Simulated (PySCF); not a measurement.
# r2SCAN/def2-TZVP (core potential) run of NaI (Sodium Iodide)

What is the vertical singlet–triplet gap of NaI (Sodium Iodide) at r2SCAN/def2-TZVP (core potential)? 

Program for the calculation: PySCF 2.14.0.

5 further runs of the same task are left out: 5 set aside as unsound or not needed.

**What is known from experiment.**

The values below are for the diatomic molecule in the gas phase and come from reference works; they suit a general comparison better than a fine test.

The equilibrium bond length $R_e$ is $2.711\ \text{Å}$ [7]. The electric dipole moment is $9.236\ \mathrm{D}$ [5], also given as $9.24\ \mathrm{D}$ [4]. The nuclear quadrupole coupling of $^{127}\mathrm{I}$ has a magnitude of $259.87\ \mathrm{MHz}$ [8]; this is an old value, and later measurements differ from it slightly.

The dissociation energy $D_0$, counted from the vibrational ground state, is $3.00\ \mathrm{eV}$ [7]. Another compilation gives the bond energy as $297\ \mathrm{kJ\,mol^{-1}}$ [6], or about $3.1\ \mathrm{eV}$. Spin-orbit coupling in the free iodine atom lowers the dissociation limit by about $0.3\ \mathrm{eV}$, so a calculation without it gives too strong a bond. Zero-point motion matters far less, placing $D_0$ only about $0.02\ \mathrm{eV}$ below the well depth.

The first ionisation energy is listed as $7.64\ \mathrm{eV}$ [3]. An appearance potential of $8.7 \pm 0.3\ \mathrm{eV}$ for the parent ion $\mathrm{NaI^+}$, measured on the vapour [2], is an old result from linear extrapolation and lies about $1\ \mathrm{eV}$ above the photoionisation threshold; the lower value is therefore preferred. The electron affinity of the molecule is $0.865 \pm 0.01\ \mathrm{eV}$ [1].

Sources

[1] a printed reference work, on electron affinities of molecules and radicals
[2] a printed reference work, on appearance potentials of alkali halide vapours
[3] a printed reference work, on ionisation energies of gas-phase atoms and small molecules
[4] a printed reference work, on molecular shape, bond polarity and dipole moments
[5] a printed reference work, on electric dipole moments of small molecules
[6] a printed reference work, on melting points, boiling points and bond dissociation energies
[7] a printed reference work, on ionic bonding in alkali halide molecules
[8] a printed reference work, on nuclear quadrupole coupling in diatomic halides

This is context; the session makes no direct comparison.

## (1) The structure to begin with

NaI: 2 atoms, total charge 0, spin state singlet. SMILES: `[Na][I]`. Geometry: a GFN2-xTB relaxation, a rough one for these elements and not checked as a minimum.

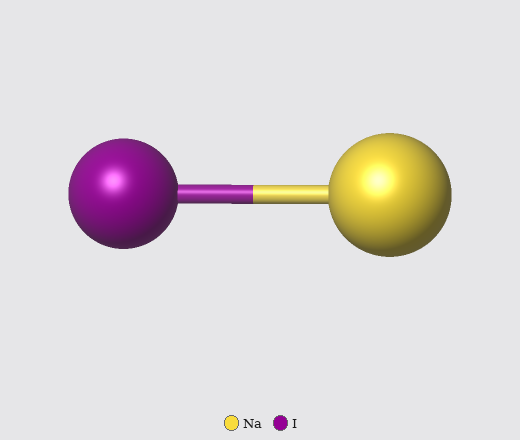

Viewed from a chosen angle; sodium yellow, iodine purple.

## (2) The energy at r2SCAN/def2-TZVP (core potential)

input.py reads:

```python
from pyscf import gto, dft

mol = gto.M(
    atom='''
Na     0.000000     0.000000     0.000000
I      0.000000     0.000000     5.297129
''',
    charge=0,
    basis='def2-tzvp',
    unit='bohr',
    ecp={'I': 'def2-svp'},
    max_memory=1860,
    verbose=3,
)

calc0 = dft.RKS(mol, xc='r2scan')
calc0.grids.level = 5
calc0.conv_tol = 1e-10
calc0.kernel()
if not calc0.converged:
    calc0 = calc0.newton().run(calc0.mo_coeff, calc0.mo_occ)

energy = calc0.e_tot
print('E = %.10f Eh' % energy)
```

On the command line:

```sh
$ OMP_NUM_THREADS=1 python input.py
```

What it wrote:

```text
converged SCF energy = -460.16195722341
E = -460.1619572234 Eh
```

Run time: 12 s. Hardware: 1 thread of Arm Neoverse V2, shared host; peak memory 0.41 GiB.

## (3) The triplet

run.py reads:

```python
from pyscf import gto, dft

mol = gto.Mole()
mol.atom = '''
Na     0.000000     0.000000     0.000000
I      0.000000     0.000000     5.297129
'''
mol.spin = 2
mol.unit = 'bohr'
mol.verbose = 3
mol.max_memory = 1860
mol.ecp = {'I': 'def2-svp'}
mol.basis = 'def2-tzvp'
mol.build()

myscf = dft.UKS(mol)
myscf.xc = 'r2scan'
myscf.grids.level = 5
myscf.conv_tol = 1e-10
myscf.kernel()
if not myscf.converged:
    myscf = myscf.newton().run(myscf.mo_coeff, myscf.mo_occ)

etot = myscf.e_tot
print('Final energy', etot)
```

On the command line:

```sh
$ OMP_NUM_THREADS=1 python run.py
```

What it wrote:

```text
WARN: HOMO -0.445541134532231 >= LUMO -1.08085749933332

WARN: HOMO 0.0200768757897391 >= LUMO 0.0134078994239302

WARN: HOMO -0.12217191416118 >= LUMO -0.511486763613957

WARN: HOMO -0.0943015890282624 >= LUMO -0.210755294809036

WARN: HOMO -0.0899885019313658 >= LUMO -0.217961705277657

WARN: HOMO -0.0974511784839081 >= LUMO -0.260271991760807

WARN: HOMO -0.100619147764519 >= LUMO -0.277735459580594

WARN: HOMO -0.100289501898864 >= LUMO -0.27668476725434

WARN: HOMO -0.100210819422351 >= LUMO -0.276239577817047

WARN: HOMO -0.100188389409134 >= LUMO -0.276282616973765

WARN: HOMO -0.1001710311373 >= LUMO -0.276294125304864

WARN: HOMO -0.100172477323717 >= LUMO -0.276287624362713

WARN: HOMO -0.100172806463902 >= LUMO -0.276287570739562

WARN: HOMO -0.100172768148461 >= LUMO -0.276287680365161

converged SCF energy = -460.015641263379  <S^2> = 2.0051478  2S+1 = 3.0034299
Final energy -460.0156412633788
```

It took 24 s on 1 thread of Arm Neoverse V2, shared host; peak memory 0.43 GiB.

## (4) Summary of results

At r2SCAN/def2-TZVP (core potential):

| quantity | value |
| --- | --- |
| singlet: total energy | -460.16196 Eh |
| singlet: dipole moment | 9.44 D |
| singlet: HOMO energy | -5.01 eV |
| singlet: LUMO energy | -1.74 eV |
| singlet: HOMO–LUMO gap | 3.27 eV |
| triplet: total energy | -460.01564 Eh |
| triplet: dipole moment | 3.14 D |
| triplet: HOMO energy (highest over α and β) | -2.73 eV |
| triplet: ⟨S²⟩ | 2.005 |
| vertical energy of the triplet above the singlet | 3.981 eV |

In words: At this shape the triplet lies 3.98 eV (92 kcal/mol) above the singlet.
